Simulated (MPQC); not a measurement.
**A workflow on triplet GeH4**

Aim: the energy (triplet GeH4, UHF/def2-SV(P)), then the energy (singlet GeH4, HF/def2-SVP), then the energy (triplet GeH4, UHF/def2-SVP), then the energy (singlet GeH4, HF/def2-TZVP), then a single-point energy (singlet GeH4, HF/def2-TZVPP) of GeH4. 

Program for the calculation: MPQC 2.3.1.

7 further runs of the same task are left out: 1 that didn't finish, 6 set aside as unsound or not needed. Runs told in other sessions of the task aren't counted.

**What is known from experiment.**

All the values below are taken from reference works and serve as general checks on a calculation rather than fine tests.

The Ge-H bond length of the tetrahedral molecule is given as 1.5251 Å, from infrared and Raman spectroscopy [2], and as 1.527 Å [1]. The two differ by about 0.002 Å, so either can serve as the reference for a computed geometry.

The fundamentals from vibrational spectroscopy are ν1 (a1) at 2106 cm⁻¹, ν2 (e) at 930.9 cm⁻¹, ν3 (t2) at 2113.6 cm⁻¹ and ν4 (t2) at 819.3 cm⁻¹ [3]. The antisymmetric stretch is also listed at 2114 cm⁻¹ [1]. In these older values the two stretches lie about 8 cm⁻¹ apart; later high-resolution work puts them closer still, within roughly 1 cm⁻¹, so their order is a poor test of a harmonic calculation. Against a static calculation, zero-point motion lengthens the bond by roughly 0.01 Å, and anharmonicity lowers the stretching fundamentals by roughly 80 cm⁻¹ from their harmonic values.

Soft X-ray absorption shows Ge 3p excitation lines at 124.7 and 129.7 eV [4]. These compare with energies of core-excited states, not with ground-state orbital energies.

The ⁷³Ge NMR shift is −283.7 ppm relative to Me4Ge [5], probably measured in the liquid or in solution rather than in the gas, so it is only a rough guide for the free molecule; a computed counterpart needs the shielding of both molecules at the same level of theory.

Two energies call for caution. The proton affinity, for formation of GeH5⁺, is 166.2 kcal/mol from work of 1980 [6]; it is tied to the scale of its time, and the later scale is higher. The first ionisation potential is listed as 11.33 eV [6], an old onset value well above the adiabatic threshold of about 10.5 eV from later photoionisation work, and it is not a sound reference for an adiabatic calculation.

Sources

[1] a printed reference work, on XH stretching frequencies of simple hydrides
[2] a printed reference work, on gas-phase molecular structures, bond lengths and angles
[3] a printed reference work, on vibrational frequencies of small polyatomic molecules
[4] a printed reference work, on synchrotron absorption and photoionization spectroscopy of molecules
[5] a printed reference work, on NMR chemical shifts of germanium, tin and lead
[6] a printed reference work, on gas-phase ion energetics and ionization potentials

This is context; the session makes no direct comparison.

## 1. The molecule

The species is GeH4 (5 atoms), meant as a triplet with charge 0. As SMILES of the parent species, `[GeH4]`. The shape is that of a PBE0-D4/def2-TZVP optimisation. That shape belongs to the parent species and isn't relaxed for this state.

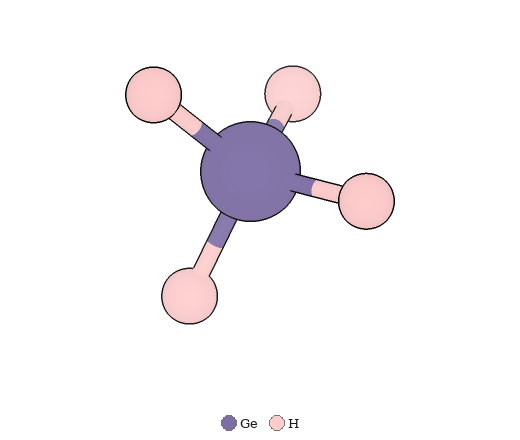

The structure, seen from a chosen angle (germanium purple, hydrogen pink).

## 2. A single-point energy at UHF/def2-SV(P) (run 1)

mol.in reads:

```
% GeH4
molecule<Molecule>: (
    symmetry = c1
    unit = angstrom
    { atoms geometry } = {
        Ge [ 0.000100       0.000100       0.000000 ]
        H  [ 1.148100      -0.756300       0.680600 ]
        H  [ -1.238800      -0.030000       0.904200 ]
        H  [ -0.329200      -0.669100      -1.340600 ]
        H  [ 0.419800       1.455400      -0.244100 ]
    }
)
basis<GaussianBasisSet>: (
    name = "def2-SV(P)"
    molecule = $:molecule
    basisdir = "."
    puream = yes
)
mpqc: (
    checkpoint = no
    savestate = no
    restart = no
    do_energy = yes
    do_gradient = no
    optimize = no
    mole<UHF>: (
        molecule = $:molecule
        basis = $:basis
        total_charge = 0
        multiplicity = 3
        memory = 1000000000
        print_evals = yes
        maxiter = 70
        value_accuracy = 1e-08
        guess_wavefunction<HSOSHF>: (
            molecule = $:molecule
            total_charge = 0
            multiplicity = 3
            memory = 1000000000
            value_accuracy = 1e-3
            basis<GaussianBasisSet>: (
                name = "STO-3G"
                molecule = $:molecule
            )
            guess_wavefunction<ExtendedHuckelWfn>: (
                molecule = $:molecule
                total_charge = 0
                multiplicity = 3
                basis<GaussianBasisSet>: (
                    name = "STO-3G"
                    molecule = $:molecule
                )
            )
        )
    )
)
```

The basis set def2-SV(P) is read from a file made from the Basis Set Exchange's data (not shown).

On the command line:

```bash
mpqc mol.in > mol.out
```

The program printed:

```text
MPQC: Massively Parallel Quantum Chemistry
[...]
  <S^2>      = 2.005131
  total scf energy = -2077.0896907631
Value of the MolecularEnergy: -2077.0896907631
[...]
      symmetry = c1
[...]
      nbasis = 40
[...]
    nalpha = 19
    nbeta = 17
[...]
```

Run time: 4.5 s. Hardware: 1 thread of Arm Neoverse V2, shared host.

## 3. The singlet: the energy at HF/def2-SVP (run 2)

mol.in reads:

```
% GeH4
molecule<Molecule>: (
    symmetry = c1
    unit = angstrom
    { atoms geometry } = {
        Ge [ 0.000100       0.000100       0.000000 ]
        H  [ 1.148100      -0.756300       0.680600 ]
        H  [ -1.238800      -0.030000       0.904200 ]
        H  [ -0.329200      -0.669100      -1.340600 ]
        H  [ 0.419800       1.455400      -0.244100 ]
    }
)
basis<GaussianBasisSet>: (
    name = "def2-SVP"
    molecule = $:molecule
    basisdir = "."
    puream = yes
)
mpqc: (
    checkpoint = no
    savestate = no
    restart = no
    do_energy = yes
    do_gradient = no
    optimize = no
    mole<CLHF>: (
        molecule = $:molecule
        basis = $:basis
        total_charge = 0
        memory = 1000000000
        print_evals = yes
        maxiter = 70
        value_accuracy = 1e-08
        guess_wavefunction<CLHF>: (
            molecule = $:molecule
            total_charge = 0
            memory = 1000000000
            value_accuracy = 1e-3
            basis<GaussianBasisSet>: (
                name = "STO-3G"
                molecule = $:molecule
            )
        )
    )
)
```

The basis set def2-SVP is read from a file made from the Basis Set Exchange's data (not shown).

On the command line:

```bash
mpqc mol.in > mol.out
```

The program printed:

```text
MPQC: Massively Parallel Quantum Chemistry
[...]
  LUMO is    19   A =   0.170104
  total scf energy = -2077.4137630194
Value of the MolecularEnergy: -2077.4137630194
[...]
      symmetry = c1
[...]
```

It took 2.2 s on 1 thread of Arm Neoverse V2, shared host.

Run 3 isn't shown in full; the table further down has it.

## 4. The singlet: the energy at HF/def2-TZVP (run 4)

mol.in: that of step 3 with these lines changed.

```diff
@@ -13,3 +13,3 @@
 basis<GaussianBasisSet>: (
-    name = "def2-SVP"
+    name = "def2-TZVP"
     molecule = $:molecule
```

The basis set def2-TZVP is read from a file made from the Basis Set Exchange's data (not shown).

On the command line:

```bash
mpqc mol.in > mol.out
```

The program printed:

```text
MPQC: Massively Parallel Quantum Chemistry
[...]
  LUMO is    19   A =   0.150354
  total scf energy = -2077.6782011630
Value of the MolecularEnergy: -2077.6782011630
[...]
      symmetry = c1
[...]
```

Run time: 7.2 s. Hardware: 1 thread of Arm Neoverse V2, shared host; peak memory 0.39 GiB.

## 5. The singlet: the energy at HF/def2-TZVPP (run 5)

mol.in: that of step 4 with these lines changed.

```diff
@@ -13,3 +13,3 @@
 basis<GaussianBasisSet>: (
-    name = "def2-TZVP"
+    name = "def2-TZVPP"
     molecule = $:molecule
```

The basis set def2-TZVPP is read from a file made from the Basis Set Exchange's data (not shown).

On the command line:

```bash
mpqc mol.in > mol.out
```

The program printed:

```text
MPQC: Massively Parallel Quantum Chemistry
[...]
  LUMO is    19   A =   0.148123
  total scf energy = -2077.6788800096
Value of the MolecularEnergy: -2077.6788800096
[...]
      symmetry = c1
[...]
```

Run time: 20 s. Hardware: 1 thread of Arm Neoverse V2, shared host; peak memory 0.49 GiB.

## 6. All runs side by side

| run | level | starting guess | partner | energy (Eh) | wall time |
| --- | --- | --- | --- | --- | --- |
| 1 | UHF/def2-SV(P) | ROHF/STO-3G from Hueckel | triplet | -2077.089691 | 4.5 s |
| 2 | HF/def2-SVP | STO-3G | base | -2077.413763 | 2.2 s |
| 3 | UHF/def2-SVP | ROHF/STO-3G from Hueckel | triplet | not converged | 11 s |
| 4 | HF/def2-TZVP | STO-3G | base | -2077.678201 | 7.2 s |
| 5 | HF/def2-TZVPP | STO-3G | base | -2077.678880 | 20 s |

## 7. Summary of results

| quantity | value |
| --- | --- |
| singlet, run 5: total energy | -2077.67888 Eh |
| singlet, run 5: HOMO energy | -12.87 eV |
| singlet, run 5: LUMO energy | 4.03 eV |
| singlet, run 5: HOMO–LUMO gap | 16.90 eV |

Over runs 2, 4, 5 the HOMO–LUMO gap runs from 16.90 eV (HF/def2-TZVPP) to 17.50 eV (HF/def2-SVP). All runs together took 45 s, the longest 20 s. 1 of the 5 runs did not end normally.
